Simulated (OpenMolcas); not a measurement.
# HF/ANO-R2 (sfX2C, RICD fitting, fitting threshold 1e-06) run of GaCl (SMILES [Cl][Ga])

Aim: the vertical ionisation energy of GaCl at HF/ANO-R2 (sfX2C, RICD fitting, fitting threshold 1e-06), from 2 runs. 

The results are computed with OpenMolcas 26.06.

**What is known from experiment.**

Q: How long is the bond?
A: Electronic spectroscopy of the gaseous diatomic gives an equilibrium length r_e of 2.2017 Å for ⁶⁹Ga³⁵Cl in its ¹Σ ground state, as compiled in a reference work [1].

Q: What is the vibrational frequency?
A: The compiled harmonic wavenumber ω_e is 365.3 cm⁻¹ for the same isotopologue and state, also from electronic spectroscopy [1]. It is the harmonic constant, not the observed fundamental.

Q: How strong is the bond?
A: The compiled dissociation energy D₀ of ⁶⁹Ga³⁵Cl is 475 kJ/mol [1]. An older compilation gives 4.9 eV [2], which is the same within rounding. A well depth calculated without spin-orbit coupling should lie above D₀ by roughly 12 kJ/mol, about 2 from zero-point energy and 10 from the spin-orbit lowering of the separated atoms.

Q: Where does the molecule absorb in the ultraviolet?
A: Molecular absorption spectrometry of the gas uses a band at 248.2 nm [2].

Q: What are the nuclear quadrupole couplings?
A: For gallium, a compiled microwave value of e²Qq is −84.7 MHz [3]; a second compilation lists the same magnitude, without the sign, for ⁶⁹Ga [4]. It is an old value and outdated: later work gives a larger magnitude, roughly 92 MHz. For chlorine, the compiled microwave value is −20 MHz [3], also old and doubtful, since later work gives a smaller magnitude.

Sources

[1] a printed reference work, on Group 13 diatomic hydrides and halides
[2] a printed reference work, on molecular absorption spectrometry of diatomic metal halides
[3] a printed reference work, on nuclear quadrupole coupling in group III compounds
[4] a printed reference work, on nuclear quadrupole resonance data for metal compounds

This is context; the session makes no direct comparison.

## 1. The structure to begin with

GaCl: 2 atoms, total charge 0, spin state singlet. SMILES: `[Cl][Ga]`. The shape comes from GFN2-xTB, which is rough for such elements, and wasn't checked as a minimum.

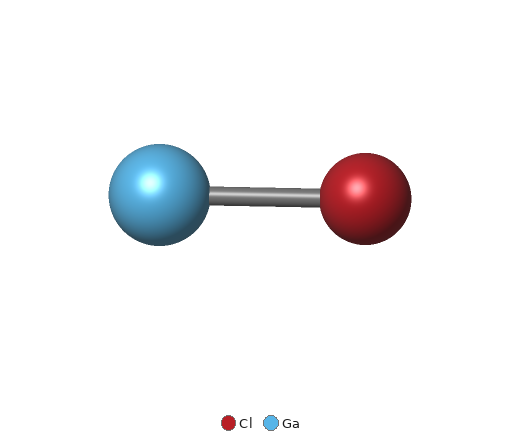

The structure, seen from a chosen angle (chlorine red, gallium blue).

## 2. A single-point energy at HF/ANO-R2 (sfX2C, RICD fitting, fitting threshold 1e-06)

The input, mol.xyz:

```xyz
2

Cl     0.000000     0.000000     0.000000
Ga     0.000000     0.000000     2.168600
```

The input, job.inp:

```
>>> EXPORT MOLCAS_PRINT=2

&GATEWAY
  COORD
  mol.xyz
  BASIS
  ANO-R2
  GROUP
  NoSym
  RICD
  CDTHRESHOLD
  1e-06

&SEWARD

&SCF
  PRORBITALS
  0
```

The run is started by

```bash
$ export MOLCAS_MEM=1860
$ pymolcas job.inp > job.log
```

What it wrote:

```text
--- Start Module: gateway ---
[...]
--- Stop Module: gateway /rc=_RC_ALL_IS_WELL_ ---
[...]
--- Start Module: seward ---
[...]
      Basis functions          110
[...]
--- Stop Module: seward /rc=_RC_ALL_IS_WELL_ ---
[...]
--- Start Module: scf ---
[...]
       Convergence after  10 Iterations
[...]
::    Total SCF energy                              -2403.2586444970
[...]
      Total spin, S                                     0.0000000000
[...]
      Total electronic charge=   48.000000
      Total            charge=   -0.000000
[...]
      Dipole Moment (debye):
      Origin of the operator (angstrom)=    0.0000    0.0000    1.4387
                   X= -2.1062E-15               Y=  4.9917E-14               Z=  2.1344E+00           Total=  2.1344E+00
      Quadrupole Moment (debye*angstrom):
[...]
--- Stop Module: scf /rc=_RC_ALL_IS_WELL_ ---
[...]
```

Wall time 21 s (1 thread of AMD EPYC 7R13 (Zen 3), shared host); peak memory 0.18 GiB.

## 3. The doublet cation at the same level

mol.xyz is that of step 2.

The input, job.input:

```
&GATEWAY
 Coord=mol.xyz
 Basis=ANO-R2
 Group=NoSym
 RICD
 CDThreshold=1e-06

&SEWARD

&SCF
 UHF
 Charge=1
 Spin=2
 PrOrbitals=0
```

The run is started by

```bash
$ export MOLCAS_MEM=1860
$ pymolcas job.input > job.log
```

What it wrote:

```text
--- Start Module: gateway ---
[...]
--- Stop Module: gateway /rc=_RC_ALL_IS_WELL_ ---
[...]
--- Start Module: seward ---
[...]
      Basis functions          110
[...]
--- Stop Module: seward /rc=_RC_ALL_IS_WELL_ ---
[...]
--- Start Module: scf ---
[...]
       Convergence after  18 Iterations
[...]
::    Total SCF energy                              -2402.9335601681
[...]
      Total spin, S                                     0.5144402241
[...]
      Total electronic charge=   47.000000
      Total            charge=    1.000000
[...]
      Dipole Moment (debye):
      Origin of the operator (angstrom)=    0.0000    0.0000    1.4387
                   X=  5.0752E-14               Y=  2.0201E-13               Z=  3.7989E+00           Total=  3.7989E+00
      Center of Charge (angstrom)
[...]
--- Stop Module: scf /rc=_RC_ALL_IS_WELL_ ---
[...]
```

Run time: 32 s. Hardware: 1 thread of AMD EPYC 7R13 (Zen 3), shared host; peak memory 0.18 GiB.

## 4. Summary of results

Level: HF/ANO-R2 (sfX2C, RICD fitting, fitting threshold 1e-06).

| quantity | value |
| --- | --- |
| singlet GaCl: total energy | -2403.25864 Eh |
| singlet GaCl: dipole moment | 2.13 D |
| singlet GaCl: HOMO energy | -9.57 eV |
| singlet GaCl: LUMO energy | 1.01 eV |
| singlet GaCl: HOMO–LUMO gap | 10.58 eV |
| doublet cation: total energy | -2402.93356 Eh |
| doublet cation: HOMO energy (highest over α and β) | -18.25 eV |
| doublet cation: LUMO energy (lowest over α and β) | -8.17 eV |
| doublet cation: ⟨S²⟩ | 0.779 |
| vertical ionisation energy (to the doublet cation) | 8.846 eV |

In words: The vertical ionisation energy comes to 8.85 eV (204 kcal/mol). The negative HOMO energy of the first species, 9.57 eV, lies 0.72 eV above that difference.
